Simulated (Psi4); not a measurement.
# TPSSh/aug-cc-pVTZ run of SiH2 (SMILES [SiH2])

What is the vertical ionisation energy of SiH2 at TPSSh/aug-cc-pVTZ? The job is set up through a Python script.

The calculation is run with Psi4 1.11.

**What is known from experiment.**

Silylene is a bent molecule with a singlet ground state, in which silicon keeps a lone pair of largely s character and binds the two hydrogens mainly through its p orbitals, so that the H–Si–H angle lies close to a right angle. Reference works give this angle as 92.5° [1] and, for the effective r₀ structure, 92.1° [4]; the Si–H bond length is given as 0.1516 nm [1].

The compiled rotational constants of the ground vibrational level are A₀ = 8.096 cm⁻¹, B₀ = 7.021 cm⁻¹ and C₀ = 3.700 cm⁻¹ [4]. Zero-point motion lowers them slightly, by roughly 2% or less, from the constants of the static equilibrium geometry.

The lone pair also governs the lowest singlet excitation, Ã ¹B₁ ← X̃¹A₁, which promotes one of its electrons into the empty out-of-plane p orbital. Laser-induced fluorescence in silane or disilane plasmas uses excitation at 580 nm [5]. This wavelength pumps a single vibronic band, and is neither an absorption maximum nor a vertical excitation energy.

For the energy of forming the molecule from the elements, a reference work gives an enthalpy of 273 ± 2 kJ/mol for the singlet at 298 K [3]. Older compiled values are lower: kinetic work is quoted at 243, 248, 254 ± 5 and 256 ± 5 kJ/mol [1], and another compilation gives 245.2 ± 15 kJ/mol at 298 K [2]. Later work supports a value near 273 kJ/mol, which is therefore the one to set beside a calculation. The comparison requires the singlet state, since the triplet lies well above it. As compiled figures, these values suit a general check of structure and energetics better than a fine test of method.

Sources

[1] a printed reference work, on structures and heats of formation of silylenes
[2] a printed reference work, on heats of formation of free radicals
[3] a printed reference work, on enthalpies of formation of free radicals
[4] a printed reference work, on rotational constants and geometry of small molecules
[5] a printed reference work, on laser-induced fluorescence detection of plasma species

This is context; the session makes no direct comparison.

### 1 The system as given

The species is SiH2 (3 atoms), meant as a singlet with charge 0. SMILES: `[SiH2]`. The coordinates come from a PBE0-D4/def2-TZVP relaxation.

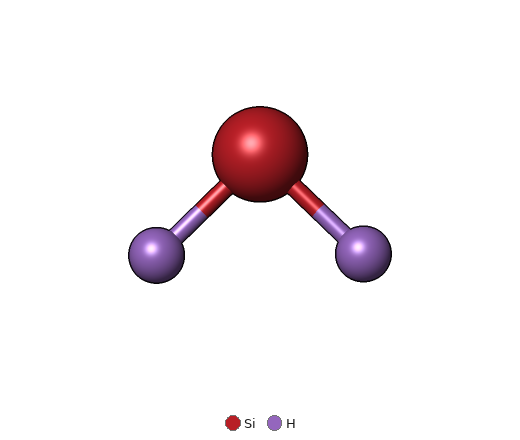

The structure, seen from a chosen angle (silicon red, hydrogen purple).

### 2 A single-point energy at TPSSh/aug-cc-pVTZ

h2si.py

```python
import psi4

psi4.set_memory('2200 MB')
psi4.set_num_threads(1)
psi4.set_output_file('run.log', False)

molecule = psi4.geometry("""
Si    -0.491200     0.468600    -0.213600
H      0.840300     0.578600     0.522500
H     -0.349100    -1.047200    -0.308900
symmetry c1
""")

psi4.set_options({
    'puream': True,
    'e_convergence': 1e-09,
    'd_convergence': 1e-08,
    'scf_type': 'pk',
    'dft_radial_points': 99,
    'dft_spherical_points': 590,
})

E, wfn = psi4.energy('tpssh/aug-cc-pVTZ', return_wfn=True)
print(f'total energy {E:.8f} hartree = {E * 27.211386:.5f} eV')
```

The run is started by

```bash
$ python h2si.py
```

run.log:

```text
[...]
  Running in c1 symmetry.
[...]
  Nuclear repulsion =    9.956246036569164
[...]
  Multiplicity = 1
[...]
  Nalpha       = 8
  Nbeta        = 8
[...]
    Number of basis functions: 96
[...]
   @RKS iter   1:  -290.60567825830867   -3.55662e-01   2.67323e-03 ADIIS/DIIS
[...]
   @RKS iter   8:  -290.63709189114093   -5.05906e-12   2.46217e-09 DIIS
[...]
    Orbital Energies [Eh]
    ---------------------
    Doubly Occupied:
       1A    -66.027513     2A     -5.240936     3A     -3.595591
       4A     -3.585554     5A     -3.582507     6A     -0.493407
       7A     -0.318546     8A     -0.234722
[...]
  @RKS Final Energy:  -290.63709189114093
   => Energetics <=
    Nuclear Repulsion Energy =              9.9562460365691638
    One-Electron Energy =                -421.7479015661073731
    Two-Electron Energy =                 140.6443026536124705
    DFT Exchange-Correlation Energy =     -19.4897390152152141
    Empirical Dispersion Energy =           0.0000000000000000
    VV10 Nonlocal Energy =                  0.0000000000000000
    Total Energy =                       -290.6370918911409831
[...]
 Multipole Moments:
 ------------------------------------------------------------------------------------
     Multipole            Electronic (a.u.)      Nuclear  (a.u.)        Total (a.u.)
 ------------------------------------------------------------------------------------
 L = 1.  Multiply by 2.5417464519 to convert [e a0] to [Debye]
 Dipole X            :         -1.3404199            1.3986185            0.0581986
 Dipole Y            :          1.1830840           -1.2344223           -0.0513383
 Dipole Z            :          0.0000000            0.0000000            0.0000000
 Magnitude           :                                                    0.0776060
[...]
```

Standard output:

```text
total energy -290.63709189 hartree = -7908.63809 eV
```

Wall time 27 s (1 thread of AMD EPYC 7R43 (Zen 3), shared host); peak memory 1.2 GiB.

### 3 The doublet cation: energy and forces at UTPSSh/aug-cc-pVTZ

h2si.xyz

```xyz
3
H2Si
Si    -0.491200     0.468600    -0.213600
H      0.840300     0.578600     0.522500
H     -0.349100    -1.047200    -0.308900
```

h2si.py

```python
import psi4

psi4.set_memory(2200000000)
psi4.set_num_threads(1)
psi4.set_output_file('h2si.out', False)

with open('h2si.xyz') as f:
    atoms = ''.join(f.readlines()[2:])
m = psi4.geometry('1 2\n' + atoms + 'symmetry c1')

psi4.set_options({
    'basis': 'aug-cc-pVTZ',
    'reference': 'uks',
    'puream': True,
    'e_convergence': 1e-09,
    'd_convergence': 1e-08,
    'scf_type': 'pk',
    'dft_radial_points': 99,
    'dft_spherical_points': 590,
    'maxiter': 100,
})

e, wfn = psi4.gradient("tpssh", return_wfn=True)
psi4.oeprop(wfn, "QUADRUPOLE", "LOWDIN_CHARGES", "MULLIKEN_CHARGES", title="TPSSH")
print('gradient / Eh bohr^-1')
print(e.np.round(6))
print(f'energy = {wfn.energy():.10f} Eh')
```

The run is started by

```bash
$ python h2si.py
```

h2si.out (excerpt; [...] marks lines left out):

```text
[...]
  Running in c1 symmetry.
[...]
  Nuclear repulsion =    9.956246036569164
[...]
  Multiplicity = 2
[...]
  Nalpha       = 8
  Nbeta        = 7
[...]
    Number of basis functions: 96
[...]
   @UKS iter   1:  -290.26953348806256   -1.95175e-02   2.12216e-03 DIIS/ADIIS
[...]
   @UKS iter   9:  -290.29355726110026   -3.73461e-11   6.12417e-09 DIIS
[...]
   @S^2 Observed:                7.541134662E-01
[...]
  @UKS Final Energy:  -290.29355726110026
   => Energetics <=
    Nuclear Repulsion Energy =              9.9562460365691638
    One-Electron Energy =                -416.5380309834845320
    Two-Electron Energy =                 135.5410194768408303
    DFT Exchange-Correlation Energy =     -19.2527917910257322
    Empirical Dispersion Energy =           0.0000000000000000
    VV10 Nonlocal Energy =                  0.0000000000000000
    Total Energy =                       -290.2935572611003181
[...]
  -Total Gradient:
     Atom            X                  Y                   Z
    ------   -----------------  -----------------  -----------------
       1       -0.032972959799     0.029109573583    -0.000000000000
       2        0.008613600723    -0.023470493432     0.000000000000
       3        0.024358860666    -0.005638641778    -0.000000000000
[...]
 Multipole Moments:
 ------------------------------------------------------------------------------------
     Multipole            Electronic (a.u.)      Nuclear  (a.u.)        Total (a.u.)
 ------------------------------------------------------------------------------------
 L = 1.  Multiply by 2.5417464519 to convert [e a0] to [Debye]
 Dipole X            :         -1.4566849            1.3986185           -0.0580664
 Dipole Y            :          1.2856733           -1.2344223            0.0512511
 Dipole Z            :          0.0000000            0.0000000            0.0000000
 Magnitude           :                                                    0.0774492
 L = 2.  Multiply by 1.3450342976 to convert [e a0^2] to [Debye ang]
 Quadrupole XX       :        -15.5219284            7.8384855           -7.6834429
 Quadrupole XY       :         -0.9054463            0.5657881           -0.3396582
[...]
  Mulliken Charges: (a.u.)
   Center  Symbol    Alpha    Beta     Spin     Total
[...]
```

Standard output:

```text
gradient / Eh bohr^-1
[[-0.032973  0.02911  -0.      ]
 [ 0.008614 -0.02347   0.      ]
 [ 0.024359 -0.005639 -0.      ]]
energy = -290.2935572611 Eh
```

It took 64 s on 1 thread of AMD EPYC 7R43 (Zen 3), shared host; peak memory 1.1 GiB.

### 4 Results

At TPSSh/aug-cc-pVTZ:

| quantity | value |
| --- | --- |
| singlet SiH2: total energy | -290.63709 Eh |
| singlet SiH2: dipole moment | 0.20 D |
| singlet SiH2: HOMO energy | -6.39 eV |
| singlet SiH2: LUMO energy | -3.55 eV |
| singlet SiH2: HOMO–LUMO gap | 2.83 eV |
| doublet cation: total energy | -290.29356 Eh |
| doublet cation: HOMO energy (highest over α and β) | -15.38 eV |
| doublet cation: LUMO energy (lowest over α and β) | -12.34 eV |
| doublet cation: ⟨S²⟩ | 0.754 |
| doublet cation: largest force on an atom | 2.262 eV/Å |
| vertical ionisation energy (to the doublet cation) | 9.348 eV |

In words: The vertical ionisation energy comes to 9.35 eV (216 kcal/mol). −ε(HOMO) before ionisation, 6.39 eV, is 2.96 eV below this ionisation energy. Mulliken charges (doublet cation) run from +0.01 on H2 to +0.99 on Si1; in a basis this large or diffuse they mean little.
